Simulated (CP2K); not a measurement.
# HF-D4/Ahlrichs-pTZV (ngrids 4) run of AsF3 (arsenic trifluoride)

What is the energy change on altering one bond length of AsF3 (arsenic trifluoride) at HF-D4/Ahlrichs-pTZV (ngrids 4)? 

The calculation is run with CP2K 2026.2.

2 further runs of the same task are left out: 2 set aside as unsound or not needed. Runs told in other sessions of the task aren't counted.

**Experimental background.**

Arsenic trifluoride is a pyramidal molecule of C₃ᵥ symmetry. The values below are for the gas and are taken from reference works.

The As–F bond length is given as 1.706 Å [8], as 1.710 Å from electron diffraction and microwave work [7], and, in an older value, as 1.712 ± 0.005 Å [9]. The F–As–F angle is given as 95.8° [5], 95.9°, again from electron diffraction and microwave work [7], and 96.2° [6]. These values span 0.006 Å and 0.4°. A rotational constant of 0.1961011 cm⁻¹ is listed [10]; its size matches B, for rotation about an axis perpendicular to the threefold axis. Arsenic and fluorine each have a single stable isotope, so it refers to one isotopologue.

The vibrational frequencies are 738.5 cm⁻¹ for the symmetric stretch ν₁ (A₁), 336.8 cm⁻¹ for the symmetric bend ν₂ (A₁), 698.8 cm⁻¹ for the degenerate stretch ν₃ (E) and 262.0 cm⁻¹ for the degenerate bend ν₄ (E) [4]. Anharmonicity places observed stretching fundamentals below the harmonic frequencies, here by roughly 1%, which is far more than the last quoted digit.

The electric dipole moment is 2.59 ± 0.05 D [3]. In the ultraviolet photoelectron spectrum the first band, assigned to ionisation from an a₁ orbital, has a vertical energy of 13.00 eV [11].

The enthalpy of formation of the gas from the elements is −187.80 kcal/mol at 298 K and −186.82 kcal/mol at 0 K [2]. An older compilation gives −218.3 kcal/mol at 25 °C [1]; this is about 30 kcal/mol more negative than the usual value, near −188 kcal/mol, and is doubtful. Zero-point energy is greater in the molecule than in the elements from which it forms, so a static reaction energy should be more negative than the 0 K enthalpy, by roughly 2 kcal/mol.

Sources

[1] a printed reference work, on standard heats of formation of inorganic compounds
[2] a printed reference work, on standard thermochemical data for arsenic and barium compounds
[3] a printed reference work, on gas-phase electric dipole moments of inorganic molecules
[4] a printed reference work, on vibrational frequencies of pyramidal inorganic molecules and ions
[5] a printed reference work, on bond angles and electron pair repulsion in molecules
[6] a printed reference work, on shapes of AB3 molecules and bond angles
[7] a printed reference work, on gas-phase structures of small inorganic molecules
[8] a printed reference work, on bond lengths and angles of gas-phase molecules
[9] a printed reference work, on bonding and structure of organoarsenic and organoantimony compounds
[10] a printed reference work, on rotational constants and geometries of four-atomic molecules
[11] a printed reference work, on ultraviolet photoelectron ionization energies of small molecules

The runs below aren't set against these values.

### 1 The system as given

AsF3: 4 atoms, total charge 0, spin state singlet. SMILES: `F[As](F)F`. The coordinates come from a PBE0-D4/def2-TZVP relaxation.

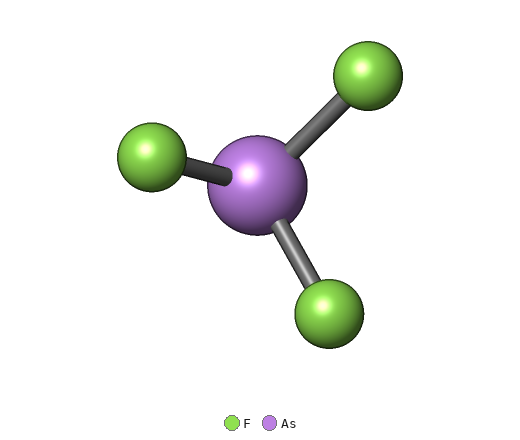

The structure, seen from a chosen angle (fluorine green, arsenic purple).

### 2 The charge distribution at HF-D4/Ahlrichs-pTZV (ngrids 4)

Contents of molecule.xyz:

```xyz
4

F     -0.445870     0.395590     1.362650
As    -0.461950    -0.457240    -0.125630
F      1.203970    -0.865930    -0.112740
F     -0.296160     0.927580    -1.124280
```

Contents of mol.inp:

```
&GLOBAL
  PROJECT_NAME mol
  RUN_TYPE ENERGY_FORCE
  PRINT_LEVEL MEDIUM
&END

&FORCE_EVAL
  METHOD QS
  &DFT
    BASIS_SET_FILE_NAME EMSL_BASIS_SETS
    POTENTIAL_FILE_NAME POTENTIAL
    CHARGE 0
    MULTIPLICITY 1
    &QS
      METHOD GAPW
      EPS_DEFAULT 1.0E-10
    &END
    &MGRID
      CUTOFF 250
      REL_CUTOFF 60
      NGRIDS 4
    &END
    &POISSON
      PERIODIC NONE
      POISSON_SOLVER WAVELET
    &END
    &SCF
      SCF_GUESS ATOMIC
      EPS_SCF 5.0E-07
      MAX_SCF 100
      ADDED_MOS 5
      &DIAGONALIZATION
        ALGORITHM STANDARD
      &END
      &MIXING
        METHOD DIRECT_P_MIXING
        ALPHA 0.4
      &END
    &END
    &XC
      &XC_FUNCTIONAL NONE
      &END
      &HF
        FRACTION 1
        &SCREENING
          EPS_SCHWARZ 1.0E-09
          SCREEN_ON_INITIAL_P F
        &END
        &INTERACTION_POTENTIAL
          POTENTIAL_TYPE COULOMB
        &END
        &MEMORY
          MAX_MEMORY 1050
        &END
      &END
      &VDW_POTENTIAL
        POTENTIAL_TYPE PAIR_POTENTIAL
        &PAIR_POTENTIAL
          TYPE DFTD4
          REFERENCE_FUNCTIONAL HF
        &END
      &END
    &END
    &PRINT
      &MOMENTS
        PERIODIC F
        REFERENCE COM
        MAX_MOMENT 2
      &END
      &MO ON
        ENERGIES T
        OCCUPATION_NUMBERS T
        NDIGITS 6
        &EACH
          QS_SCF 0
        &END
        ADD_LAST NUMERIC
      &END
      &LOWDIN ON
      &END
      &HIRSHFELD OFF
      &END
      &EEQ_CHARGES ON
      &END
      &OVERLAP_CONDITION ON
      &END
    &END
  &END
  &SUBSYS
    &CELL
      ABC [angstrom] 9.5 9.5 9.5
      PERIODIC NONE
    &END
    &TOPOLOGY
      COORD_FILE_NAME molecule.xyz
      COORD_FILE_FORMAT XYZ
      &CENTER_COORDINATES
      &END
    &END
    &KIND F
      BASIS_SET Ahlrichs-pTZV
      POTENTIAL ALL
    &END
    &KIND As
      BASIS_SET Ahlrichs-pTZV
      POTENTIAL ALL
    &END
  &END
  &PRINT
    &FORCES ON
    &END
  &END
&END
```

Run with:

```console
$ OMP_NUM_THREADS=1 cp2k.psmp -i mol.inp -o mol.out
```

The program printed:

```text
CP2K| version string:                                       CP2K version 2026.2
[...]
 GLOBAL| Method name                                                        CP2K
[...]
 GLOBAL| Run type                                                   ENERGY_FORCE
[...]
 DFT| Spin restricted Kohn-Sham (RKS) calculation                            RKS
 DFT| Multiplicity                                                             1
[...]
 DFT| Charge                                                                   0
[...]
 QS| Method:                                                                GAPW
[...]
 QS| Density cutoff [a.u.]:                                                125.0
[...]
 QS| Relative density cutoff [a.u.]:                                        30.0
[...]
                             - Atoms:                                          4
[...]
                             - Spherical basis functions:                     93
[...]
 Number of electrons:                                                         60
[...]
     1 P_Mix/Diag. 0.40E+00    5.9     0.52753275     -2532.7268522959 -2.53E+03
[...]
    16 DIIS/Diag.  0.37E-06    0.5     0.00000025     -2532.7124025415 -1.36E-12
  *** SCF run converged in    16 steps ***
[...]
  Overlap energy of the core charge distribution:               0.00000249705406
  Self energy of the core charge distribution:               -904.46176182699696
  Core Hamiltonian energy:                                  -1827.87096613784684
  Hartree energy:                                              97.27614410701175
  Exchange-correlation energy:                                  0.00000000000000
  Hartree-Fock Exchange energy:                              -111.87430939705052
  Dispersion energy:                                           -0.00920821032837
[...]
                     Mulliken Population Analysis
 #  Atom  Element  Kind  Atomic population                           Net charge
       1     F        1          9.446316                             -0.446316
       2     As       2         31.661068                              1.338932
       3     F        1          9.446306                             -0.446306
       4     F        1          9.446310                             -0.446310
 # Total charge                             60.000000                 -0.000000
[...]
  Dipole moment [Debye]
    X= -0.2127427E+01 Y= -0.2105844E+01 Z= -0.5786560E+00  Total=      3.0488304
  Quadrupole moment [Debye*Angstrom]
[...]
 ENERGY| Total FORCE_EVAL ( QS ) energy [hartree]          -2532.712402541441861
 FORCES| Atomic forces [hartree/bohr]
 FORCES|   Atom     x               y               z               |f|
 FORCES|      1  1.86186458E-03 -9.88652788E-03 -2.02806821E-02   2.26388171E-02
 FORCES|      2  1.96186959E-02  1.94273265E-02  5.34465785E-03   2.81225818E-02
 FORCES|      3 -2.12460598E-02  7.79037555E-03  3.86845108E-04   2.26326017E-02
 FORCES|      4 -2.35065696E-04 -1.73307994E-02  1.45489296E-02   2.26292558E-02
 FORCES| Sum    -5.65063291E-07  3.74708254E-07 -2.49490759E-07
 FORCES| Total atomic force                                       7.22459990E-07
[...]
```

Run time: 34 s. Hardware: 1 thread of Arm Neoverse V2, shared host; peak memory 0.5 GiB.

Atomic charges (e):

```tsv
atom	Mulliken	Löwdin
F1	-0.446	-0.420
As2	+1.339	+1.260
F3	-0.446	-0.420
F4	-0.446	-0.420
```

### 3 The distorted shape, same level

Contents of molecule.xyz:

```xyz
4

F     -0.440242     0.694094     1.883571
As    -0.461950    -0.457240    -0.125630
F      1.203970    -0.865930    -0.112740
F     -0.296160     0.927580    -1.124280
```

Contents of job.inp:

```
&GLOBAL
  PROJECT job
  RUN_TYPE ENERGY_FORCE
  PRINT_LEVEL MEDIUM
&END GLOBAL

&FORCE_EVAL
  METHOD QS
  &DFT
    BASIS_SET_FILE_NAME EMSL_BASIS_SETS
    POTENTIAL_FILE_NAME POTENTIAL
    # Quickstep
    &QS
      METHOD GAPW
      EPS_DEFAULT 1.0E-10
    &END QS
    &MGRID
      CUTOFF 250
      REL_CUTOFF 60
      NGRIDS 4
    &END MGRID
    # cluster boundary conditions
    &POISSON
      PERIODIC NONE
      POISSON_SOLVER WAVELET
    &END POISSON
    &SCF
      SCF_GUESS ATOMIC
      EPS_SCF 5.0E-07
      MAX_SCF 100
      ADDED_MOS 5
      &DIAGONALIZATION
        ALGORITHM STANDARD
      &END DIAGONALIZATION
      &MIXING
        METHOD DIRECT_P_MIXING
        ALPHA 0.4
      &END MIXING
    &END SCF
    &XC
      &XC_FUNCTIONAL NONE
      &END XC_FUNCTIONAL
      # exact exchange
      &HF
        FRACTION 1
        &SCREENING
          EPS_SCHWARZ 1.0E-09
        &END SCREENING
        &MEMORY
          MAX_MEMORY 1050
        &END MEMORY
      &END HF
      &VDW_POTENTIAL
        POTENTIAL_TYPE PAIR_POTENTIAL
        &PAIR_POTENTIAL
          TYPE DFTD4
          REFERENCE_FUNCTIONAL HF
        &END PAIR_POTENTIAL
      &END VDW_POTENTIAL
    &END XC
    # extra output
    &PRINT
      &MOMENTS
        PERIODIC F
        REFERENCE COM
        MAX_MOMENT 2
      &END MOMENTS
      &MO ON
        ENERGIES T
        OCCUPATION_NUMBERS T
        NDIGITS 6
        &EACH
          QS_SCF 0
        &END EACH
        ADD_LAST NUMERIC
      &END MO
      &LOWDIN ON
      &END LOWDIN
      &HIRSHFELD OFF
      &END HIRSHFELD
      &EEQ_CHARGES ON
      &END EEQ_CHARGES
      &OVERLAP_CONDITION ON
      &END OVERLAP_CONDITION
    &END PRINT
  &END DFT
  &SUBSYS
    # box in angstrom
    &CELL
      ABC 10 10 10
      PERIODIC NONE
    &END CELL
    &TOPOLOGY
      COORD_FILE_NAME molecule.xyz
      COORD_FILE_FORMAT XYZ
      &CENTER_COORDINATES
      &END CENTER_COORDINATES
    &END TOPOLOGY
    &KIND F
      BASIS_SET Ahlrichs-pTZV
      POTENTIAL ALL
    &END KIND
    &KIND As
      BASIS_SET Ahlrichs-pTZV
      POTENTIAL ALL
    &END KIND
  &END SUBSYS
  &PRINT
    &FORCES ON
    &END FORCES
  &END PRINT
&END FORCE_EVAL
```

Run with:

```console
$ OMP_NUM_THREADS=1 cp2k.psmp -i job.inp -o job.out
```

The program printed, cut to the lines that bear on the results:

```text
CP2K| version string:                                       CP2K version 2026.2
[...]
 GLOBAL| Method name                                                        CP2K
[...]
 GLOBAL| Run type                                                   ENERGY_FORCE
[...]
 DFT| Spin restricted Kohn-Sham (RKS) calculation                            RKS
 DFT| Multiplicity                                                             1
[...]
 DFT| Charge                                                                   0
[...]
 QS| Method:                                                                GAPW
[...]
 QS| Density cutoff [a.u.]:                                                125.0
[...]
 QS| Relative density cutoff [a.u.]:                                        30.0
[...]
                             - Atoms:                                          4
[...]
                             - Spherical basis functions:                     93
[...]
 Number of electrons:                                                         60
[...]
     1 P_Mix/Diag. 0.40E+00    5.7     0.38897072     -2532.2662749352 -2.53E+03
[...]
    17 DIIS/Diag.  0.20E-05    0.4     0.00000038     -2532.6199240756 -9.09E-13
  *** SCF run converged in    17 steps ***
[...]
  Overlap energy of the core charge distribution:               0.00000166488824
  Self energy of the core charge distribution:               -904.46176182699696
  Core Hamiltonian energy:                                  -1828.23520682866115
  Hartree energy:                                              97.65909927463703
  Exchange-correlation energy:                                  0.00000000000000
  Hartree-Fock Exchange energy:                              -111.70108739382204
  Dispersion energy:                                           -0.00840154164280
[...]
                     Mulliken Population Analysis
 #  Atom  Element  Kind  Atomic population                           Net charge
       1     F        1          9.640007                             -0.640007
       2     As       2         31.533999                              1.466001
       3     F        1          9.412995                             -0.412995
[...]
  Dipole moment [Debye]
    X= -0.2030185E+01 Y= -0.3924090E+01 Z= -0.3946742E+01  Total=      5.9242644
  Quadrupole moment [Debye*Angstrom]
[...]
 ENERGY| Total FORCE_EVAL ( QS ) energy [hartree]          -2532.619924075563176
[...]
```

It took 33 s on 1 thread of Arm Neoverse V2, shared host; peak memory 0.5 GiB.

Atomic charges (e):

```tsv
atom	Mulliken	Löwdin
F1	-0.640	-0.632
As2	+1.466	+1.415
F3	-0.413	-0.392
F4	-0.413	-0.392
```

### 4 Results

Level: HF-D4/Ahlrichs-pTZV (ngrids 4).

| quantity | value |
| --- | --- |
| first shape: total energy | -2532.71240 Eh |
| first shape: dipole moment | 3.05 D |
| first shape: HOMO energy | -13.38 eV |
| first shape: LUMO energy | 2.31 eV |
| first shape: HOMO–LUMO gap | 15.69 eV |
| first shape: dispersion energy | -24.18 kJ/mol |
| first shape: largest force on an atom | 1.446 eV/Å |
| distorted shape: total energy | -2532.61992 Eh |
| distorted shape: dipole moment | 5.92 D |
| distorted shape: HOMO energy | -13.45 eV |
| distorted shape: LUMO energy | -0.50 eV |
| distorted shape: HOMO–LUMO gap | 12.95 eV |
| distorted shape: dispersion energy | -22.06 kJ/mol |
| distorted shape: largest force on an atom | 4.918 eV/Å |
| energy change with the F1–As2 bond stretched from 1.715 to 2.316 Å | 2.516 eV |

**Reading.** With the F1–As2 bond stretched from 1.715 to 2.316 Å the energy rises by 2.52 eV (243 kJ/mol). The first shape isn't relaxed at this level, so the change isn't measured from a minimum. The largest force (first shape) is 1.45 eV/Å: the shape isn't a stationary point for this species at this level.
